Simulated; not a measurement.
**triplet CS at 6 levels**

Aim: a comparison of 6 runs (UB3LYP/6-31G*, U-r2SCAN/cc-pVTZ, UBLYP/cc-pVTZ, UPBE0/cc-pVTZ, UBCCD(T)/cc-pVTZ) of triplet CS. 

The results are computed with an electronic-structure code.

31 further runs of the same task are left out: 31 set aside as unsound or not needed.

**What is known from experiment.**

Carbon monosulfide is a diatomic molecule, described here in the gas phase. The values are compiled ones from reference works.

The equilibrium distance between carbon and sulfur is given as 1.53 Å [5], and a second compilation puts the bond length at 1.5349 Å [7], which rounds to the same figure. The rotational constant of the vibrational ground state, B₀, is 0.817085 cm⁻¹ [9]. Zero-point vibration makes B₀ smaller, by roughly 0.4 %, than the constant Bₑ that follows from a calculated equilibrium bond length.

The electric dipole moment is listed as 1.958 D [4] and as 1.98 D [5], a difference of about 0.02 D.

For the first ionisation energy, one compilation gives 11.33 ± 0.01 eV [1] and another 11.71 eV [2]. The higher figure is an old one and lies well above the usual value of about 11.3 eV, so the lower is to be preferred. Electron spectroscopy gives a vertical ionisation energy of 11.4 eV for the outermost valence shell [3]; this refers to ionisation at the geometry of the neutral molecule, and is to be compared with a calculation in which the ion is not allowed to relax. The electron affinity is small, at 0.21 eV [6] or 0.20 eV [2].

The energy needed to break the molecule into its atoms is listed as 173.6 ± 3.5 kcal/mol [7], an old value; more recent work places it slightly lower. The proton affinity, which measures the energy released when the gaseous molecule takes up a proton, is 791.5 kJ/mol [8].

Sources

[1] a printed reference work, on ionization potentials of gas-phase molecules
[2] a printed reference work, on absolute electronegativity and hardness of atoms and ligands
[3] a printed reference work, on molecular photoionization in astrophysics and aeronomy
[4] a printed reference work, on electric dipole moments of small molecules
[5] a printed reference work, on bond lengths and dipole moments of small molecules
[6] a printed reference work, on molecular dipole moments, polarizabilities and electron affinities
[7] a printed reference work, on bond lengths and energies of heteronuclear diatomics
[8] a printed reference work, on gas-phase proton affinities of small molecules
[9] a printed reference work, on infrared, rotational and Raman spectroscopy of small molecules

The runs below aren't set against these values.

### 1 Starting point

CS: 2 atoms, total charge 0, spin state triplet. As SMILES of the parent species, `[C-]#[S+]`. The bond length is the one measured for the parent species. That shape belongs to the parent species and isn't relaxed for this state.

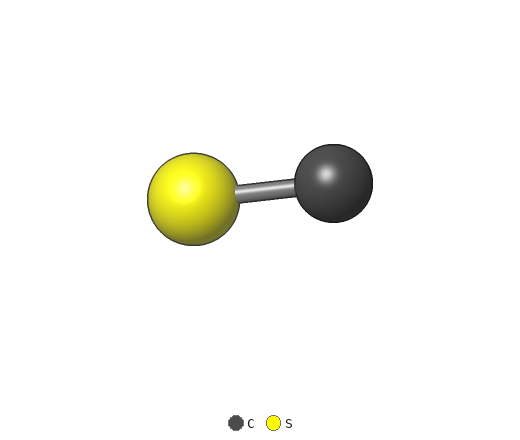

Viewed from a chosen angle; carbon dark grey, sulfur yellow.

### 2 The energy at UB3LYP/6-31G(d) (spherical functions) (run 1)

File input.yaml:

```yaml
crystal:
  periodic: [false, false, false]
  atoms:
    - {symbol: C, position_ang: [0.000000, 0.000000, 0.000000]}
    - {symbol: S, position_ang: [0.000000, 0.000000, 1.534941]}
basis:
  gaussian:
    orbitals: 6-31G_st_-spherical.json
magnetization:
  spin_polarized: true
  initial_magnetization: 2
hamiltonian:
  xc: {name: B3LYP}
accuracy: high
output:
  orbitals: {seedname: orbitals}
```

The basis set 6-31G* is read from a file made from the Basis Set Exchange's data (not shown).

Launch:

```
$ dft run input.yaml --threads 1 --pin off --max-ram 3480MiB --events-out events.jsonl --progress --plain --runs-dir runs
```

Log:

```text
Warning: RAYON_NUM_THREADS=1 ignored (pool sized by the plan → 1); use --threads N
Functional definition: B3LYP
  name "B3LYP"
  parameter a0 = 0.2
  parameter ax = 0.72
  parameter ac = 0.81
  exchange = (1 - a0 - ax)*slater_x + ax*b88_x + a0*exact_x
  correlation = (1 - ac)*vwn_rpa_c + ac*lyp_c
583 factors; integrals over basis functions are off by at most 3.7e-9 eV
mean field evaluation 1: about -11864.9883 eV, gradient 1.5e1 eV
mean field evaluation 2: about -11862.1092 eV, gradient 2.6e1 eV
mean field evaluation 4: about -11866.2963 eV, gradient 1.3e0 eV
mean field evaluation 8: about -11866.3836 eV, gradient 8.2e-2 eV
mean field evaluation 16: about -11866.3838 eV, gradient 1.8e-5 eV
mean field -11866.38376763 eV, -436.0815601364 hartree, gradient 2.1e-8 eV, S^2 2.020764; 2 other end points of the search recorded, 0 dependent functions left out
reference -11866.38379164 eV, -436.0815610191 hartree; 12, 10 occupied and 20, 22 virtual orbitals, 583 factors
Total energy: -11866.38379164 eV, -436.0815610191 hartree
```

It took 2.1 s on 1 thread of Arm Neoverse V1, shared host; peak memory 0.11 GiB.

### 3 A single-point energy at UB3LYP/6-31G(d) (Cartesian functions) (run 2)

File job.yaml:

```yaml
crystal:
  periodic: [false, false, false]
  atoms:
    - {symbol: C, position_ang: [0.000000, 0.000000, 0.000000]}
    - {symbol: S, position_ang: [0.000000, 0.000000, 1.534941]}
basis:
  gaussian:
    orbitals: "6-31G*"
magnetization:
  spin_polarized: true
  initial_magnetization: 2
hamiltonian:
  xc: {name: B3LYP}
accuracy: high
output:
  orbitals: {seedname: orbitals}
```

Launch:

```
$ dft run job.yaml --threads 1 --pin off --max-ram 3480MiB --events-out events.jsonl --progress --plain --runs-dir runs
```

Log (excerpt; [...] marks lines left out):

```text
Warning: RAYON_NUM_THREADS=1 ignored (pool sized by the plan → 1); use --threads N
[... 7 set-up lines as earlier in the session ...]
586 factors; integrals over basis functions are off by at most 3.2e-9 eV
mean field evaluation 1: about -11865.1119 eV, gradient 1.5e1 eV
mean field evaluation 2: about -11862.1930 eV, gradient 2.6e1 eV
mean field evaluation 4: about -11866.4323 eV, gradient 1.2e0 eV
mean field evaluation 8: about -11866.4902 eV, gradient 7.1e-2 eV
mean field evaluation 16: about -11866.4904 eV, gradient 3.7e-6 eV
mean field -11866.49040407 eV, -436.0854789535 hartree, gradient 9.0e-8 eV, S^2 2.020806; 2 other end points of the search recorded, 0 dependent functions left out
reference -11866.49042809 eV, -436.0854798363 hartree; 12, 10 occupied and 22, 24 virtual orbitals, 586 factors
Total energy: -11866.49042809 eV, -436.0854798363 hartree
```

Run time: 2.1 s. Hardware: 1 thread of Arm Neoverse V1, shared host; peak memory 0.11 GiB.

Runs 3 to 4 aren't shown in full; the table further down has their settings and results.

### 4 The energy at UPBE0/cc-pVTZ (run 5)

File run.yaml:

```yaml
crystal:
  periodic: [false, false, false]
  atoms:
    - {symbol: C, position_ang: [0.000000, 0.000000, 0.000000]}
    - {symbol: S, position_ang: [0.000000, 0.000000, 1.534941]}
basis:
  gaussian:
    orbitals: cc-pVTZ
magnetization:
  spin_polarized: true
  initial_magnetization: 2
hamiltonian:
  xc: {name: PBE0}
accuracy: high
output:
  orbitals: {seedname: orbitals}
```

Launch:

```
$ dft run run.yaml --threads 1 --pin off --max-ram 3480MiB --events-out events.jsonl --progress --plain --runs-dir runs
```

Log:

```text
Warning: RAYON_NUM_THREADS=1 ignored (pool sized by the plan → 1); use --threads N
Functional definition: PBE0
  name "PBE0"
  parameter a = 0.25
  parameter kappa = 0.804
  parameter beta = 0.06672455060314922
  exchange = (1 - a)*pbe_x(kappa = kappa, mu = beta*pi^2/3) + a*exact_x
  correlation = pbe_c(beta = beta)
891 factors; integrals over basis functions are off by at most 3.5e-9 eV
mean field evaluation 1: about -11860.1734 eV, gradient 1.9e1 eV
mean field evaluation 2: about -11855.8470 eV, gradient 3.2e1 eV
mean field evaluation 4: about -11862.1929 eV, gradient 1.7e0 eV
mean field evaluation 8: about -11862.3285 eV, gradient 2.8e-1 eV
mean field evaluation 16: about -11862.3333 eV, gradient 8.6e-4 eV
mean field -11862.33329558 eV, -435.9327080342 hartree, gradient 2.4e-8 eV, S^2 2.036350; 0 other end points of the search recorded, 0 dependent functions left out
reference -11862.33329709 eV, -435.9327080899 hartree; 12, 10 occupied and 52, 54 virtual orbitals, 891 factors
Total energy: -11862.33329709 eV, -435.9327080899 hartree
```

Run time: 3.6 s. Hardware: 1 thread of Arm Neoverse V1, shared host; peak memory 0.15 GiB.

### 5 A single-point energy at UBCCD(T)/cc-pVTZ (run 6)

File job.yaml:

```yaml
crystal:
  periodic: [false, false, false]
  atoms:
    - {symbol: C, position_ang: [0.000000, 0.000000, 0.000000]}
    - {symbol: S, position_ang: [0.000000, 0.000000, 1.534941]}
basis:
  gaussian:
    orbitals: cc-pVTZ
magnetization:
  spin_polarized: true
  initial_magnetization: 2
correlation:
  method: bccd_t
  frozen_orbitals: {C: 1, S: 5}
accuracy: high
scf:
  omitted_lower_state_checks: [cluster_reference, increment]
```

Launch:

```
$ dft run job.yaml --threads 1 --pin off --max-ram 3480MiB --events-out events.jsonl --progress --plain --runs-dir runs
```

Log:

```text
Warning: RAYON_NUM_THREADS=1 ignored (pool sized by the plan → 1); use --threads N
[... 17 lines left out ...]
6 core orbitals not correlated: weight in the atoms' cores, before any rotation towards them, 1.000 or more for the frozen orbitals, at most 0.000 for the correlated occupied ones
[... 31 lines left out ...]
Total energy: -11852.31997052 eV, -435.5647251254 hartree
Checks for a lower state left out: cluster_reference, increment
```

Wall time 7.2 s (1 thread of Arm Neoverse V1, shared host); peak memory 0.37 GiB.

### 6 All runs side by side

```
run                                level  Cartesian functions  frozen core orbitals  energy (Eh)  HOMO energy (eV)   ⟨S²⟩  wall time
  1  UB3LYP/6-31G* (spherical functions)                   no                     –  -436.081561             -4.85  2.021      2.1 s
  2  UB3LYP/6-31G* (Cartesian functions)                  yes                     –  -436.085480             -4.85  2.021      2.1 s
  3                     U-r2SCAN/cc-pVTZ                   no                     –  -436.075242             -4.34  2.039      8.1 s
  4                        UBLYP/cc-pVTZ                   no                     –  -436.114062             -3.80  2.013      8.4 s
  5                        UPBE0/cc-pVTZ                   no                     –  -435.932708             -5.34  2.036      3.6 s
  6                     UBCCD(T)/cc-pVTZ                   no                     6  -435.564725                 –  2.376      7.2 s
```

### 7 Summary of results

```
                                          quantity          value
                               run 6: total energy  -435.56473 Eh
run 6: correlation energy (6 core orbitals frozen)     -294.9 mEh
                             run 6: (T) correction     -18.09 mEh
          run 6: ⟨S²⟩ of the reference determinant          2.376
```

**Reading.** Totals of different functionals can't be ranked against each other. Spin contamination of the reference: run 6 ⟨S²⟩ = 2.38. All runs together took 32 s, the longest 8.4 s.
